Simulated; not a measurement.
# triplet SiCl2 at 6 levels

We compute a comparison of 6 runs (UB3LYP/6-31G*, U-r2SCAN0/cc-pVTZ, U-revPBE/cc-pVTZ, UB2PLYP/cc-pVTZ, UPBE/cc-pVTZ, UPBE0/cc-pVTZ) of triplet SiCl2. 

The calculation is run with an electronic-structure code.

37 further runs of the same task are left out: 1 that didn't finish, 36 set aside as unsound or not needed.

**What is known from experiment.**

Dichlorosilylene is a bent triatomic molecule with a singlet ground state, ¹A₁. The properties below are for the gas and are quoted from reference works.

Spectroscopy gives a ground-state Si–Cl bond length r₀ of 2.068 Å and a Cl–Si–Cl angle of 101.5° [4]. The r₀ length includes zero-point motion and should exceed the equilibrium length of a static calculation by a few thousandths of an ångström. The symmetric stretch ν₁ lies at 521.6 cm⁻¹ and the bend ν₂ at 200.6 cm⁻¹ [4].

The origin T₀₀ of the transition from the ground state to the excited ¹B₁ state is at 30013.5 cm⁻¹ [4], about 3.7 eV. In the excited state the bond shortens to 2.032 Å and the angle opens to 123.4° [4]. Because the angle changes by 21.9°, a vertical excitation energy calculated at the ground-state geometry lies above T₀₀; the closer counterpart is the energy difference between the two relaxed states, corrected for their zero-point energies. Laser-induced fluorescence detects the molecule in silicon chloride or chlorine plasmas with excitation at 320 nm [5]. That photon energy is about 0.15 eV above the origin, so the wavelength does not mark the origin itself.

For the standard enthalpy of formation of the gas, one compilation lists −171 ± 3 kJ/mol from mass spectrometry, −167 kJ/mol from tensimetric work and −163 ± 2 kJ/mol from flow, static and equilibrium measurements [1]. Other compiled values are −169 ± 3 kJ/mol at 298 K [3] and −165.64 kJ/mol [2]. These values span 8 kJ/mol, and the stated error ranges of the two extremes do not overlap. They can expose a gross error in a calculated enthalpy but are not a fine test.

Sources

[1] a printed reference work, on structures and heats of formation of silylenes
[2] a printed reference work, on thermochemical and exergy tables of inorganic chemicals
[3] a printed reference work, on enthalpies of formation of free radicals
[4] a printed reference work, on spectroscopy of triatomic heavy carbene analogs
[5] a printed reference work, on laser-induced fluorescence detection of plasma species

This is context; the session makes no direct comparison.

## 1. The system as given

SiCl2 has 3 atoms, charge 0, and is taken as a triplet. SMILES of the parent species: `Cl[Si]Cl`. The coordinates come from a PBE0-D4/def2-TZVP relaxation. That shape belongs to the parent species and isn't relaxed for this state.

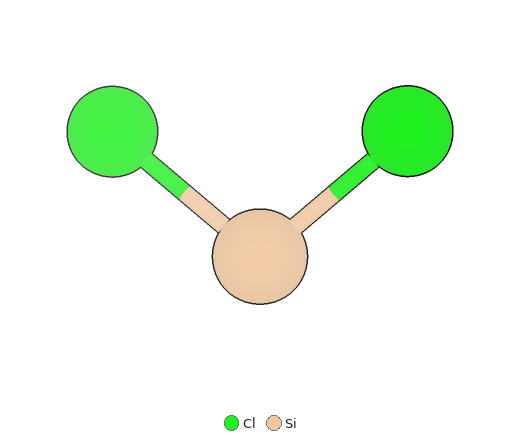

The structure, seen from a chosen angle (chlorine green, silicon light orange).

## 2. A single-point energy at UB3LYP/6-31G(d) (Cartesian functions) (run 1)

Input file molecule.yaml:

```yaml
crystal:
  periodic: [false, false, false]
  atoms:
    - {symbol: Cl, position_ang: [0.293800, 1.603800, 0.338000]}
    - {symbol: Si, position_ang: [-0.770100, -0.010400, -0.422000]}
    - {symbol: Cl, position_ang: [0.476300, -1.593400, 0.084000]}
basis:
  gaussian: {orbitals: "6-31G*"}
accuracy: high
hamiltonian: {xc: {name: B3LYP}}
output: {orbitals: {seedname: orbitals}}
magnetization: {spin_polarized: true, initial_magnetization: 2}
```

Run with:

```
$ dft run molecule.yaml --threads 1 --pin off --max-ram 3480MiB --events-out events.jsonl --progress --plain --runs-dir runs
```

Log:

```text
Warning: RAYON_NUM_THREADS=1 ignored (pool sized by the plan → 1); use --threads N
Functional definition: B3LYP
  name "B3LYP"
  parameter a0 = 0.2
  parameter ax = 0.72
  parameter ac = 0.81
  exchange = (1 - a0 - ax)*slater_x + ax*b88_x + a0*exact_x
  correlation = (1 - ac)*vwn_rpa_c + ac*lyp_c
1063 factors; integrals over basis functions are off by at most 3.3e-9 eV
mean field evaluation 1: about -32921.3777 eV, gradient 8.6e0 eV
mean field evaluation 2: about -32921.1872 eV, gradient 1.1e1 eV
mean field evaluation 4: about -32921.8925 eV, gradient 5.0e-1 eV
mean field evaluation 8: about -32921.9397 eV, gradient 1.7e-2 eV
mean field evaluation 16: about -32921.9397 eV, gradient 1.6e-6 eV
mean field -32921.93970154 eV, -1209.8589687392 hartree, gradient 9.9e-8 eV, S^2 2.002478; 0 other end points of the search recorded, 0 dependent functions left out
reference -32921.93973293 eV, -1209.8589698931 hartree; 25, 23 occupied and 32, 34 virtual orbitals, 1063 factors
Total energy: -32921.93973293 eV, -1209.8589698931 hartree
```

Wall time 6.3 s (1 thread of Arm Neoverse V1, shared host); peak memory 0.22 GiB.

## 3. The energy at U-r2SCAN0/cc-pVTZ (run 2)

Input file job.yaml:

```yaml
basis:
  gaussian:
    orbitals: cc-pVTZ
crystal:
  periodic: [false, false, false]
  atoms:
    - symbol: Cl
      position_ang: [0.293800, 1.603800, 0.338000]
    - symbol: Si
      position_ang: [-0.770100, -0.010400, -0.422000]
    - symbol: Cl
      position_ang: [0.476300, -1.593400, 0.084000]
magnetization:
  spin_polarized: true
  initial_magnetization: 2
hamiltonian:
  xc: {name: r2SCAN0}
accuracy: high
output:
  orbitals: {seedname: orbitals}
```

Run with:

```
$ dft run job.yaml --threads 1 --pin off --max-ram 3480MiB --events-out events.jsonl --progress --plain --runs-dir runs
```

Log:

```text
Warning: RAYON_NUM_THREADS=1 ignored (pool sized by the plan → 1); use --threads N
Functional definition: r2SCAN0
  name "r2SCAN0"
  parameter a = 0.25
  parameter k0 = 0.174
  parameter k1 = 0.065
  parameter a1 = 4.9479
  exchange = (1 - a)*r2scan_x(k0 = k0, k1 = k1, a1 = a1) + a*exact_x
  correlation = r2scan_c
1569 factors; integrals over basis functions are off by at most 3.2e-9 eV
mean field evaluation 1: about -32920.5322 eV, gradient 8.9e0 eV
mean field evaluation 2: about -32920.7868 eV, gradient 8.1e0 eV
mean field evaluation 4: about -32921.1696 eV, gradient 8.3e-1 eV
mean field evaluation 8: about -32921.2971 eV, gradient 5.5e-2 eV
mean field evaluation 16: about -32921.2972 eV, gradient 8.9e-5 eV
mean field -32921.29721252 eV, -1209.8353577034 hartree, gradient 8.1e-8 eV, S^2 2.005729; 0 other end points of the search recorded, 0 dependent functions left out
reference -32921.29721412 eV, -1209.8353577621 hartree; 25, 23 occupied and 77, 79 virtual orbitals, 1569 factors
Total energy: -32921.29721412 eV, -1209.8353577621 hartree
```

It took 29 s on 1 thread of Arm Neoverse V1, shared host; peak memory 0.5 GiB.

Runs 3 to 5 aren't shown in full; the table further down has their settings and results.

## 4. The energy at UPBE0/cc-pVTZ (run 6)

Input file job.yaml:

```yaml
crystal:
  periodic: [false, false, false]
  atoms:
    - {symbol: Cl, position_ang: [0.293800, 1.603800, 0.338000]}
    - {symbol: Si, position_ang: [-0.770100, -0.010400, -0.422000]}
    - {symbol: Cl, position_ang: [0.476300, -1.593400, 0.084000]}
basis:
  gaussian:
    orbitals: cc-pVTZ
magnetization:
  spin_polarized: true
  initial_magnetization: 2
hamiltonian:
  xc: pbe0
accuracy: high
output: {orbitals: {seedname: orbitals}}
```

Run with:

```
$ dft run job.yaml --threads 1 --pin off --max-ram 3480MiB --events-out events.jsonl --progress --plain --runs-dir runs
```

Log:

```text
Warning: RAYON_NUM_THREADS=1 ignored (pool sized by the plan → 1); use --threads N
Functional definition: PBE0
  name "PBE0"
[... 1 set-up line as earlier in the session ...]
  parameter kappa = 0.804
  parameter beta = 0.06672455060314922
  exchange = (1 - a)*pbe_x(kappa = kappa, mu = beta*pi^2/3) + a*exact_x
  correlation = pbe_c(beta = beta)
1569 factors; integrals over basis functions are off by at most 3.2e-9 eV
mean field evaluation 1: about -32911.5912 eV, gradient 8.9e0 eV
mean field evaluation 2: about -32911.6883 eV, gradient 9.4e0 eV
mean field evaluation 4: about -32912.1831 eV, gradient 7.8e-1 eV
mean field evaluation 8: about -32912.3130 eV, gradient 5.2e-2 eV
mean field evaluation 16: about -32912.3131 eV, gradient 7.5e-5 eV
mean field -32912.31310721 eV, -1209.5051979227 hartree, gradient 1.7e-8 eV, S^2 2.003529; 0 other end points of the search recorded, 0 dependent functions left out
reference -32912.31310908 eV, -1209.5051979917 hartree; 25, 23 occupied and 77, 79 virtual orbitals, 1569 factors
Total energy: -32912.31310908 eV, -1209.5051979917 hartree
```

Wall time 16 s (1 thread of Arm Neoverse V1, shared host); peak memory 0.4 GiB.

## 5. The series

```tsv
run	level	Cartesian functions	frozen core orbitals	energy (Eh)	HOMO energy (eV)	⟨S²⟩	wall time
1	UB3LYP/6-31G* (Cartesian functions)	yes	–	-1209.858970	-5.19	2.002	6.3 s
2	U-r2SCAN0/cc-pVTZ	no	–	-1209.835358	-5.74	2.006	29 s
3	U-revPBE/cc-pVTZ	no	–	-1209.699545	-4.33	2.003	9.9 s
4	UB2PLYP/cc-pVTZ	no	15	-1209.545447	-6.43	2.006	19 s
5	UPBE/cc-pVTZ	no	–	-1209.405021	-4.34	2.003	12 s
6	UPBE0/cc-pVTZ	no	–	-1209.505198	-5.50	2.004	16 s
```

## 6. Results

| quantity | value |
| --- | --- |
| run 6: total energy | -1209.50520 Eh |
| run 6: HOMO energy (highest over α and β) | -5.50 eV |
| run 6: LUMO energy (lowest over α and β) | -5.09 eV |
| run 6: ⟨S²⟩ | 2.004 |

**Reading.** Totals of different functionals can't be ranked against each other. All runs together took 92 s, the longest 29 s.
